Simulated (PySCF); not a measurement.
# CCSDT/STO-3G run of SiCl2 (SMILES Cl[Si]Cl)

What is the energy change on altering one bond length of SiCl2 at CCSDT/STO-3G? Input form: a Python script.

Program for the calculation: PySCF 2.14.0.

8 further runs of the same task are left out: 1 that didn't finish, 7 set aside as unsound or not needed.

**What is known from experiment.**

Dichlorosilylene is a bent triatomic molecule with a singlet ground state, ¹A₁. The properties below are for the gas and are quoted from reference works.

Spectroscopy gives a ground-state Si–Cl bond length r₀ of 2.068 Å and a Cl–Si–Cl angle of 101.5° [4]. The r₀ length includes zero-point motion and should exceed the equilibrium length of a static calculation by a few thousandths of an ångström. The symmetric stretch ν₁ lies at 521.6 cm⁻¹ and the bend ν₂ at 200.6 cm⁻¹ [4].

The origin T₀₀ of the transition from the ground state to the excited ¹B₁ state is at 30013.5 cm⁻¹ [4], about 3.7 eV. In the excited state the bond shortens to 2.032 Å and the angle opens to 123.4° [4]. Because the angle changes by 21.9°, a vertical excitation energy calculated at the ground-state geometry lies above T₀₀; the closer counterpart is the energy difference between the two relaxed states, corrected for their zero-point energies. Laser-induced fluorescence detects the molecule in silicon chloride or chlorine plasmas with excitation at 320 nm [5]. That photon energy is about 0.15 eV above the origin, so the wavelength does not mark the origin itself.

For the standard enthalpy of formation of the gas, one compilation lists −171 ± 3 kJ/mol from mass spectrometry, −167 kJ/mol from tensimetric work and −163 ± 2 kJ/mol from flow, static and equilibrium measurements [1]. Other compiled values are −169 ± 3 kJ/mol at 298 K [3] and −165.64 kJ/mol [2]. These values span 8 kJ/mol, and the stated error ranges of the two extremes do not overlap. They can expose a gross error in a calculated enthalpy but are not a fine test.

Sources

[1] a printed reference work, on structures and heats of formation of silylenes
[2] a printed reference work, on thermochemical and exergy tables of inorganic chemicals
[3] a printed reference work, on enthalpies of formation of free radicals
[4] a printed reference work, on spectroscopy of triatomic heavy carbene analogs
[5] a printed reference work, on laser-induced fluorescence detection of plasma species

This is context; the session makes no direct comparison.

## Step 1: The molecule

SiCl2: 3 atoms, total charge 0, spin state singlet. As SMILES, `Cl[Si]Cl`. The coordinates come from a GFN2-xTB relaxation.

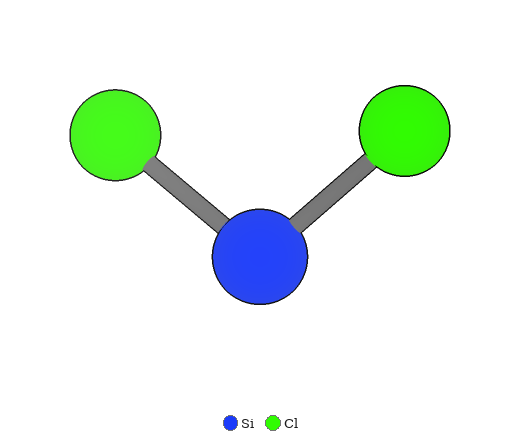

Viewed from a chosen angle; silicon blue, chlorine green.

## Step 2: The energy at CCSDT/STO-3G

File input.py:

```python
# SiCl2
from pyscf import gto, scf, cc

mol = gto.M(
    atom='''
Si     0.005140    -0.006950    -0.869340
Cl     1.581630    -0.018940     0.444080
Cl    -1.586770     0.025890     0.425270
''',
    basis='sto-3g',
    verbose=4,
    max_memory=1860,
)

hf = scf.RHF(mol)
hf.conv_tol = 1e-10
hf.kernel()
if not hf.converged:
    hf = hf.newton().run(hf.mo_coeff, hf.mo_occ)

mycc = cc.CCSDT(hf, frozen=15)
mycc.kernel()
etot = mycc.e_tot
print('E = %.10f Eh' % etot)
```

Command:

```bash
$ OMP_NUM_THREADS=1 python input.py
```

The log of the run:

```text
PySCF version 2.14.0

[INPUT] num. atoms = 3
[INPUT] num. electrons = 48
[INPUT] charge = 0
[INPUT] spin (= nelec alpha-beta = 2S) = 0
[INPUT] symmetry False subgroup None
[INPUT] Mole.unit = angstrom
[INPUT] Symbol           X                Y                Z      unit          X                Y                Z       unit  Magmom
[INPUT]  1 Si     0.005140000000  -0.006950000000  -0.869340000000 AA    0.009713192280  -0.013133596566  -1.642814509129 Bohr   0.0
[INPUT]  2 Cl     1.581630000000  -0.018940000000   0.444080000000 AA    2.988847530396  -0.035791412799   0.839189577397 Bohr   0.0
[INPUT]  3 Cl    -1.586770000000   0.025890000000   0.425270000000 AA   -2.998560722676   0.048925009365   0.803643828994 Bohr   0.0

nuclear repulsion = 171.01197876534
number of shells = 15
number of NR pGTOs = 81
number of NR cGTOs = 27
basis = sto-3g
ecp = {}

[... 35 lines left out ...]
converged SCF energy = -1194.84226626375
[... 16 lines left out ...]
WARN: A large `blksize` is being used, which may cause large memory consumption
[... 13 lines left out ...]
Init t2, MP2 energy = -1194.879993574724  E_corr(MP2) -0.037727310973
[... 14 lines left out ...]
RCCSDT converged
[... 3 lines left out ...]
E = -1194.8947006925 Eh
```

Wall time 1.9 s (1 thread of Arm Neoverse N1, shared host); peak memory 0.1 GiB.

## Step 3: The distorted shape, same level

File input.py:

```python
from pyscf import gto, cc

mol = gto.M(
    atom='''
Si  -0.783075  -0.000955  -1.526025
Cl   1.581630  -0.018940   0.444080
Cl  -2.374985   0.031885  -0.231415
''',
    max_memory=1860,
    spin=0,
    basis='sto-3g',
    verbose=4,
)

myscf = mol.RHF()
myscf.conv_tol = 1e-10
myscf.kernel()
if not myscf.converged:
    myscf = myscf.newton().run(myscf.mo_coeff, myscf.mo_occ)

mycc = cc.CCSDT(myscf, frozen=15)
mycc.kernel()
e_final = mycc.e_tot
print('E(%s) = %.9f' % ('CCSDT', e_final))
```

Command:

```bash
$ OMP_NUM_THREADS=1 python input.py
```

The log of the run:

```text
PySCF version 2.14.0

[INPUT] num. atoms = 3
[INPUT] num. electrons = 48
[INPUT] charge = 0
[INPUT] spin (= nelec alpha-beta = 2S) = 0
[INPUT] symmetry False subgroup None
[INPUT] Mole.unit = angstrom
[INPUT] Symbol           X                Y                Z      unit          X                Y                Z       unit  Magmom
[INPUT]  1 Si    -0.783075000000  -0.000955000000  -1.526025000000 AA   -1.479797284994  -0.001804688449  -2.883769309239 Bohr   0.0
[INPUT]  2 Cl     1.581630000000  -0.018940000000   0.444080000000 AA    2.988847530396  -0.035791412799   0.839189577397 Bohr   0.0
[INPUT]  3 Cl    -2.374985000000   0.031885000000  -0.231415000000 AA   -4.488071199950   0.060253917482  -0.437310971116 Bohr   0.0

nuclear repulsion = 140.388992590547
number of shells = 15
number of NR pGTOs = 81
number of NR cGTOs = 27
basis = sto-3g
ecp = {}

[... 39 lines left out ...]
converged SCF energy = -1194.71676594584
[... 16 lines left out ...]
WARN: A large `blksize` is being used, which may cause large memory consumption
[... 13 lines left out ...]
Init t2, MP2 energy = -1194.768048405092  E_corr(MP2) -0.051282459248
[... 27 lines left out ...]
RCCSDT converged
[... 3 lines left out ...]
E(CCSDT) = -1194.790922023
```

Run time: 3 s. Hardware: 1 thread of Arm Neoverse N1, shared host; peak memory 0.12 GiB.

## Step 4: Summary of results

At CCSDT/STO-3G, 15 core orbitals frozen:

| quantity | value |
| --- | --- |
| first shape: total energy | -1194.89470 Eh |
| first shape: dipole moment (Hartree–Fock density) | 2.98 D |
| first shape: HOMO energy (Hartree–Fock orbitals) | -8.33 eV |
| first shape: LUMO energy (Hartree–Fock orbitals) | 3.82 eV |
| first shape: HOMO–LUMO gap (Hartree–Fock orbitals) | 12.15 eV |
| first shape: correlation energy (15 core orbitals frozen) | -52.4 mEh |
| first shape: T1 diagnostic | 0.011 |
| distorted shape: total energy | -1194.79092 Eh |
| distorted shape: dipole moment (Hartree–Fock density) | 8.21 D |
| distorted shape: HOMO energy (Hartree–Fock orbitals) | -6.36 eV |
| distorted shape: LUMO energy (Hartree–Fock orbitals) | 1.98 eV |
| distorted shape: HOMO–LUMO gap (Hartree–Fock orbitals) | 8.33 eV |
| distorted shape: correlation energy (15 core orbitals frozen) | -74.2 mEh |
| distorted shape: T1 diagnostic | 0.036 |
| energy change with the Si1–Cl2 bond stretched from 2.052 to 3.078 Å | 2.824 eV |

With the Si1–Cl2 bond stretched from 2.052 to 3.078 Å the energy rises by 2.82 eV (272 kJ/mol). The first shape isn't relaxed at this level, so the change isn't measured from a minimum. The minimal basis adds a large error of its own. Mulliken charges (first shape) of the mean-field density run from -0.40 on Cl2 to +0.80 on Si1. The T1 diagnostic (distorted shape) of 0.036 is above the customary mark for such species, so a single reference may not serve.
